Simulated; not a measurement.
**SiF2 (SMILES F[Si]F): levels of theory compared**

Aim: a comparison of 6 runs (UHF/STO-3G, BHLYP/STO-3G, CAM-B3LYP/STO-3G, UPBE/STO-3G, r2SCAN0/STO-3G, MP2/STO-3G) of SiF2. 

The calculation is run with an electronic-structure code.

36 further runs of the same task are left out: 4 that didn't finish, 32 set aside as unsound or not needed.

**What is known from experiment.**

The species is the free difluorosilylene molecule, with a singlet ground state, X ¹A₁. All values are taken from reference works.

Geometry offers the most direct comparison. Microwave spectroscopy gives an equilibrium Si–F distance of 1.590 Å and an equilibrium F–Si–F angle of 100.8° [5], which correspond to the minimum of a calculated potential surface. The effective r₀ angle is 101.0° [4]. The rotational constants A₀ = 1.021, B₀ = 0.294 and C₀ = 0.228 cm⁻¹ [4] belong to the ground vibrational level, so constants computed from a static geometry differ from them by vibrational averaging.

For the gas, the symmetric stretch is given as 853 cm⁻¹ and the bend as 344 cm⁻¹ [3]. A second compilation puts the bend at 345 cm⁻¹, listed with matrix data but possibly from gas-phase work, and the symmetric and antisymmetric stretches of the matrix-isolated molecule at 851.5 and 864.6 cm⁻¹ [2]. These are observed fundamentals. Harmonic frequencies should lie above them, by roughly 10 cm⁻¹ for the stretches and less for the bend. The matrix values also contain a shift due to the host, which a calculation on the free molecule leaves out.

The electric dipole moment of the singlet is 1.23 ± 0.02 D [1].

Two excited states have r₀ structures from electronic spectroscopy. The triplet ³B₁ has a bond length of 1.586 Å and an angle of 113.1°, and the singlet ¹B₁ has 1.601 Å and 115.9° [3]. The origin T₀₀ of the triplet lies 26319.478 cm⁻¹ above the ground state [3]. It connects the lowest vibrational levels of the two states, so its counterpart is the adiabatic energy difference corrected for the change in zero-point energy, not the vertical excitation energy. The singlet A ¹B₁ is excited from the ground state at 225 nm in laser-induced fluorescence on fluorine-containing plasmas [6]. That wavelength marks a vibronic transition and is likewise no measure of the vertical energy.

The enthalpy of formation is much less settled. The values for the gas are −638 ± 6 kJ/mol at 298 K [9], −619 ± 17 kJ/mol from tensimetric work [7], −587.85 kJ/mol [8] and −582 kJ/mol from transpiration measurements [7]. The first two agree within their uncertainties. The last two are older values and carry less weight. With 56 kJ/mol between the extremes, the set can expose a gross error in a computed enthalpy but cannot rank good methods.

The first ionisation energy of 11.29 ± 0.1 eV, from retarding-potential-difference electron impact [10], is an old threshold. Later values are lower, near 10.8 eV, and it is a poor target for calculation.

Sources

[1] a printed reference work, on gas-phase electric dipole moments of inorganic molecules
[2] a printed reference work, on vibrational frequencies of triatomic metal halides
[3] a printed reference work, on spectroscopy of triatomic heavy carbene analogs
[4] a printed reference work, on rotational constants and geometry of small molecules
[5] a printed reference work, on gas-phase molecular structures of inorganic molecules
[6] a printed reference work, on laser-induced fluorescence detection of plasma species
[7] a printed reference work, on structures and heats of formation of silylenes
[8] a printed reference work, on thermochemical and exergy tables of inorganic chemicals
[9] a printed reference work, on enthalpies of formation of free radicals
[10] a printed reference work, on ionization and appearance potentials of silicon compounds

The runs below aren't set against these values.

## Step 1: The system as given

SiF2: 3 atoms, total charge 0, spin state singlet. As SMILES, `F[Si]F`. The F2–Si1 distance was set to 4.044 Å, away from the relaxed value. At this shape a bond of the SMILES string is far longer than usual.

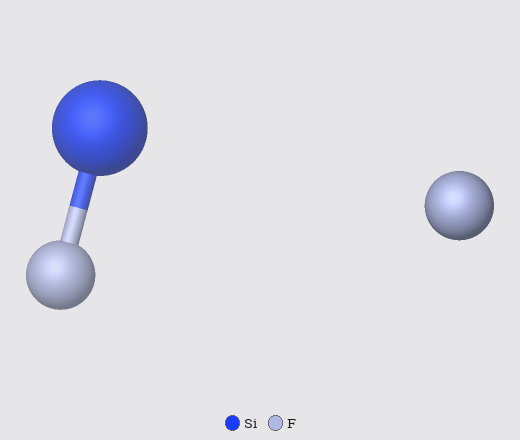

The structure, seen from a chosen angle (silicon blue, fluorine light blue).

## Step 2: A single-point energy at UHF/STO-3G (run 1)

Contents of in.yaml:

```yaml
crystal:
  periodic: [false, false, false]
  atoms:
    - {symbol: Si, position_ang: [-1.738340, 0.006810, -2.432860]}
    - {symbol: F, position_ang: [1.165930, -0.017340, 0.380560]}
    - {symbol: F, position_ang: [-2.912710, 0.039510, -1.323810]}
basis:
  gaussian:
    orbitals: STO-3G
accuracy: high
hamiltonian:
  xc: hf
magnetization:
  spin_polarized: true
  initial_magnetization: 0
```

Launch:

```sh
$ dft run in.yaml --threads 1 --pin off --max-ram 2610MiB --events-out events.jsonl --progress --plain --runs-dir runs
```

Output:

```text
Warning: RAYON_NUM_THREADS=1 ignored (pool sized by the plan → 1); use --threads N
Functional definition: HF
  name "HF"
  exchange = exact_x
  correlation = 0
297 factors; integrals over basis functions are off by at most 2.9e-8 eV
mean field evaluation 1: about -13091.8752 eV, gradient 1.4e1 eV
mean field evaluation 2: about -13091.8998 eV, gradient 1.4e1 eV
mean field evaluation 4: about -13093.2966 eV, gradient 8.1e0 eV
mean field evaluation 8: about -12959.7058 eV, gradient 1.0e1 eV
mean field evaluation 16: about -13096.9677 eV, gradient 1.1e-2 eV
mean field evaluation 32: about -13103.7604 eV, gradient 1.5e-4 eV
mean field evaluation 64: about -12959.5143 eV, gradient 1.0e1 eV
mean field evaluation 96: about -13103.7626 eV, gradient 2.4e-3 eV
mean field evaluation 128: about -13103.7576 eV, gradient 1.4e-2 eV
mean field evaluation 160: about -13103.7594 eV, gradient 2.3e-3 eV
mean field evaluation 192: about -13103.7627 eV, gradient 2.0e-2 eV
mean field evaluation 224: about -13103.7635 eV, gradient 1.3e-2 eV
mean field evaluation 256: about -13103.7577 eV, gradient 1.1e-3 eV
mean field evaluation 288: about -13098.4252 eV, gradient 1.6e0 eV
mean field evaluation 320: about -12959.7599 eV, gradient 1.1e1 eV
mean field -13103.76378534 eV, -481.5544370610 hartree, gradient 2.2e-8 eV, S^2 1.002496; 7 other end points of the search recorded, 0 dependent functions left out
reference -13103.76378534 eV, -481.5544370610 hartree; 16, 16 occupied and 3, 3 virtual orbitals, 297 factors
Total energy: -13103.76378534 eV, -481.5544370610 hartree
```

It took 0.85 s on 1 thread of Arm Neoverse V1, shared host.

## Step 3: The energy at BHLYP/STO-3G (run 2)

Contents of run.yaml:

```yaml
crystal:
  periodic: [false, false, false]
  atoms:
    - {symbol: Si, position_ang: [-1.738340, 0.006810, -2.432860]}
    - {symbol: F, position_ang: [1.165930, -0.017340, 0.380560]}
    - {symbol: F, position_ang: [-2.912710, 0.039510, -1.323810]}
basis:
  gaussian:
    orbitals: STO-3G
total_charge: 0
hamiltonian:
  xc: {name: BHLYP}
accuracy: high
```

Launch:

```sh
$ dft run run.yaml --threads 1 --pin off --max-ram 2610MiB --events-out events.jsonl --progress --plain --runs-dir runs
```

Output:

```text
Warning: RAYON_NUM_THREADS=1 ignored (pool sized by the plan → 1); use --threads N
Functional definition: BHLYP
  name "BHLYP"
  parameter a = 0.5
  exchange = (1 - a)*b88_x + a*exact_x
  correlation = lyp_c
297 factors; integrals over basis functions are off by at most 2.9e-8 eV
mean field evaluation 1: about -13123.6741 eV, gradient 1.9e1 eV
mean field evaluation 2: about -12742.0044 eV, gradient 7.5e0 eV
mean field evaluation 4: about -13122.8792 eV, gradient 2.8e1 eV
mean field evaluation 8: about -13131.0259 eV, gradient 4.6e-1 eV
mean field evaluation 16: about -13131.0402 eV, gradient 1.4e-8 eV
mean field evaluation 32: about -13131.0324 eV, gradient 8.8e-2 eV
mean field -13131.04020630 eV, -482.5568270429 hartree, gradient 6.0e-9 eV, S^2 0.000000; 4 other end points of the search recorded, 0 dependent functions left out
reference -13131.04022146 eV, -482.5568275999 hartree; 16, 16 occupied and 3, 3 virtual orbitals, 297 factors
Total energy: -13131.04022146 eV, -482.5568275999 hartree
```

It took 1.5 s on 1 thread of Arm Neoverse V1, shared host; peak memory 0.089 GiB.

Runs 3 to 5 aren't shown in full; the table further down has their settings and results.

## Step 4: A single-point energy at MP2/STO-3G (run 6)

Contents of job.yaml:

```yaml
crystal:
  periodic: [false, false, false]
  atoms:
    - {symbol: Si, position_ang: [-1.738340, 0.006810, -2.432860]}
    - {symbol: F, position_ang: [1.165930, -0.017340, 0.380560]}
    - {symbol: F, position_ang: [-2.912710, 0.039510, -1.323810]}
basis:
  gaussian: {orbitals: STO-3G}
accuracy: high
correlation: {method: mp2, frozen_orbitals: {F: 1, Si: 5}}
```

Launch:

```sh
$ dft run job.yaml --threads 1 --pin off --max-ram 2610MiB --events-out events.jsonl --progress --plain --runs-dir runs
```

Output, shortened:

```text
Warning: RAYON_NUM_THREADS=1 ignored (pool sized by the plan → 1); use --threads N
Functional definition: HF
  name "HF"
[...]
297 factors; integrals over basis functions are off by at most 2.9e-8 eV
[...]
mean field -13096.96771527 eV, -481.3046860926 hartree, gradient 4.4e-8 eV, S^2 0.000000; 4 other end points of the search recorded, 0 dependent functions left out; unrestricted orbitals would lower it
[...]
unrestricted determinant -13103.76378526 eV, -481.5544370583 hartree, S^2 1.0025
7 core orbitals not correlated: weight in the atoms' cores, before any rotation towards them, 1.000 or more for the frozen orbitals, at most 0.000 for the correlated occupied ones
reference -13096.96771527 eV, -481.3046860926 hartree; 9, 9 occupied and 3, 3 virtual orbitals, 297 factors
second order -7.72502913 eV of doubles, -0.00000000 eV of singles
Total energy: -13104.69274440 eV, -481.5885756768 hartree
```

Run time: 0.3 s. Hardware: 1 thread of Arm Neoverse V1, shared host.

## Step 5: All runs side by side

| run | level | frozen core orbitals | energy (Eh) | wall time |
| --- | --- | --- | --- | --- |
| 1 | UHF/STO-3G | – | -481.554437 | 0.85 s |
| 2 | BHLYP/STO-3G | – | -482.556828 | 1.5 s |
| 3 | CAM-B3LYP/STO-3G | – | -482.519292 | 1.8 s |
| 4 | UPBE/STO-3G | – | -482.357706 | 30 s |
| 5 | r2SCAN0/STO-3G | – | -482.554956 | 6 s |
| 6 | MP2/STO-3G | 7 | -481.588576 | 0.3 s |

## Step 6: Results

| quantity | value |
| --- | --- |
| run 6: total energy | -481.58858 Eh |
| run 6: correlation energy (7 core orbitals frozen) | -283.9 mEh |

In words: Totals of different functionals can't be ranked against each other. In run 6 the log says that unrestricted orbitals would lower the reference, so the values rest on an unstable closed-shell determinant (other closed-shell runs at this shape may share the fault). In runs 1, 2, 3, 4, 5, 6 the basis is minimal, so the values are rough. In runs 2, 3, 5, 6 a closed-shell determinant meets a far-stretched bond, which it describes badly. Spin contamination of the reference: run 1 ⟨S²⟩ = 1.00, run 4 ⟨S²⟩ = 0.85. Where it is this large, the reference is a mixture of spin states, and values that rest on it are in doubt. All runs together took 41 s, the longest 30 s.
